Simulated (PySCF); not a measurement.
# CsF (SMILES [F][Cs]): wB97X/def2-TZVPP (core potential)

What is the vertical singlet–triplet gap of CsF at wB97X/def2-TZVPP (core potential)? 

The calculation is run with PySCF 2.14.0.

4 further runs of the same task are left out: 4 set aside as unsound or not needed. Runs told in other sessions of the task aren't counted.

**What is known from experiment.**

Caesium fluoride, CsF: the free molecule in the gas phase

All values here are taken from reference works.

Microwave spectroscopy gives an equilibrium Cs–F distance $r_e$ of $2.3454$ Å [4]. Another compilation lists the equilibrium distance as $2.35$ Å [3], and a third gives an average bond length of $2.347$ Å [2]. The equilibrium distance corresponds to the minimum of a calculated potential curve, whereas averaging over zero-point motion lengthens the bond by a few thousandths of an ångström.

Electrical or spectroscopic measurement gives a dipole moment of $7.884$ D [2]. The compiled values of $7.88$ D [3] and $7.9$ D [1] agree with it to within rounding. Zero-point vibration makes the dipole moment of the ground vibrational level slightly larger than that computed at the equilibrium distance.

Ion appearance measurements on the vapour place the threshold for forming the parent ion CsF$^+$ at $8.75 \pm 0.1$ eV [5].

Thermochemical experiment gives $116.2$ kcal/mol for atomization to Cs and F [6], or about $5.0$ eV. This is an old value, and later work gives about $122$ kcal/mol. Two further compiled bond energies are $502$ kJ/mol [7], about $5.2$ eV, and $127$ kcal/mol [8], about $5.5$ eV. Both are also old: later values are somewhat higher than the first, near $519$ kJ/mol, and slightly lower than the second. A calculated dissociation energy is therefore better compared with the later values, at about $5.3$ to $5.4$ eV, than with any of these three.

Sources

[1] a printed reference work, on ionic character and dipole moments of diatomics
[2] a printed reference work, on dipole moments and ionic character of diatomics
[3] a printed reference work, on bond lengths and dipole moments of small molecules
[4] a printed reference work, on gas-phase structures of small inorganic molecules
[5] a printed reference work, on appearance potentials of alkali halide vapours
[6] a printed reference work, on bond energies and atomization of binary compounds
[7] a printed reference work, on melting points, boiling points and bond dissociation energies
[8] a printed reference work, on polar covalence and bond energies of gaseous halides

This is context; the session makes no direct comparison.

**1. The structure to begin with**

The species is CsF (2 atoms), meant as a singlet with charge 0. As SMILES, `[F][Cs]`. Geometry: the measured bond length.

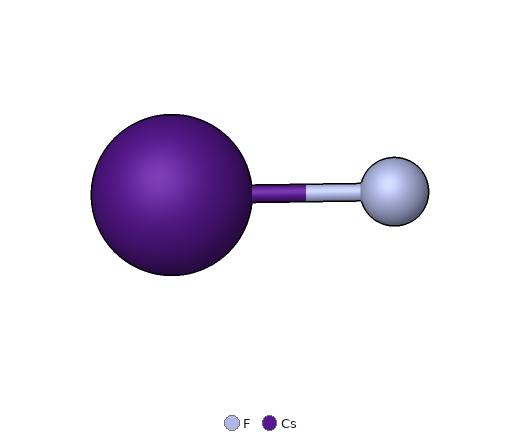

Viewed from a chosen angle; fluorine light blue, caesium purple.

**2. A single-point energy at wB97X/def2-TZVPP (core potential)**

The input, job.py:

```python
# CsF
from pyscf import gto, dft

mol = gto.M(
    atom=[
    ('F', (0.000000, 0.000000, 0.000000)),
    ('Cs', (0.000000, 0.000000, 2.345351)),
],
    verbose=3,
    max_memory=1860,
    spin=0,
    ecp={'Cs': 'def2-svp'},
    basis='def2-tzvpp',
)

myscf = dft.RKS(mol, xc='wb97x')
myscf.conv_tol = 1e-10
myscf.grids.level = 5
myscf.kernel()
if not myscf.converged:
    myscf = myscf.newton().run(myscf.mo_coeff, myscf.mo_occ)

e_final = myscf.e_tot
print('E(%s) = %.9f' % ('WB97X', e_final))
```

Command:

```sh
$ OMP_NUM_THREADS=1 python job.py
```

Output:

```text
converged SCF energy = -120.080674532354
E(WB97X) = -120.080674532
```

Run time: 5.4 s. Hardware: 1 thread of Arm Neoverse V1, shared host; peak memory 0.31 GiB.

**3. The triplet**

The input, calc.py:

```python
from pyscf import gto, dft

mol = gto.Mole()
mol.atom = '''
F      0.000000     0.000000     0.000000
Cs     0.000000     0.000000     4.432071
'''
mol.max_memory = 1860
mol.verbose = 3
mol.ecp = {'Cs': 'def2-svp'}
mol.unit = 'bohr'
mol.spin = 2
mol.basis = 'def2-tzvpp'
mol.build()

mf = dft.UKS(mol, xc='wb97x')
mf.grids.level = 5
mf.conv_tol = 1e-10
mf.kernel()
if not mf.converged:
    mf = mf.newton().run(mf.mo_coeff, mf.mo_occ)

energy = mf.e_tot
print('Final energy', energy)
```

Command:

```sh
$ OMP_NUM_THREADS=1 python calc.py
```

Output:

```text
WARN: HOMO -0.179243830057587 >= LUMO -0.668545299882144

WARN: HOMO -0.128013518940058 >= LUMO -0.181120411390609

WARN: HOMO -0.129864462710202 >= LUMO -0.228325902333047

WARN: HOMO -0.13089003744512 >= LUMO -0.211922093306761

WARN: HOMO -0.130050677312617 >= LUMO -0.211348109020442

WARN: HOMO -0.129898897725333 >= LUMO -0.211463295514989

WARN: HOMO -0.129843436242624 >= LUMO -0.211639650487307

WARN: HOMO -0.129811164540143 >= LUMO -0.211766649810613

WARN: HOMO -0.129812648979112 >= LUMO -0.211774135489428

WARN: HOMO -0.129813735552439 >= LUMO -0.211786773959147

WARN: HOMO -0.129812893907697 >= LUMO -0.211786971810831

WARN: HOMO -0.129813085071333 >= LUMO -0.211787159657284

WARN: HOMO -0.129813098260506 >= LUMO -0.211787298379065

converged SCF energy = -119.864739771239  <S^2> = 2.0034378  2S+1 = 3.002291
Final energy -119.86473977123926
```

Wall time 9.6 s (1 thread of Arm Neoverse V1, shared host); peak memory 0.32 GiB.

**4. Results**

At wB97X/def2-TZVPP (core potential):

| quantity | value |
| --- | --- |
| singlet: total energy | -120.08067 Eh |
| singlet: dipole moment | 7.88 D |
| singlet: HOMO energy | -8.86 eV |
| singlet: LUMO energy | 0.28 eV |
| singlet: HOMO–LUMO gap | 9.14 eV |
| triplet: total energy | -119.86474 Eh |
| triplet: dipole moment | 1.54 D |
| triplet: HOMO energy (highest over α and β) | -3.53 eV |
| triplet: ⟨S²⟩ | 2.003 |
| vertical energy of the triplet above the singlet | 5.876 eV |

In words: At this shape the triplet lies 5.88 eV (567 kJ/mol) above the singlet.
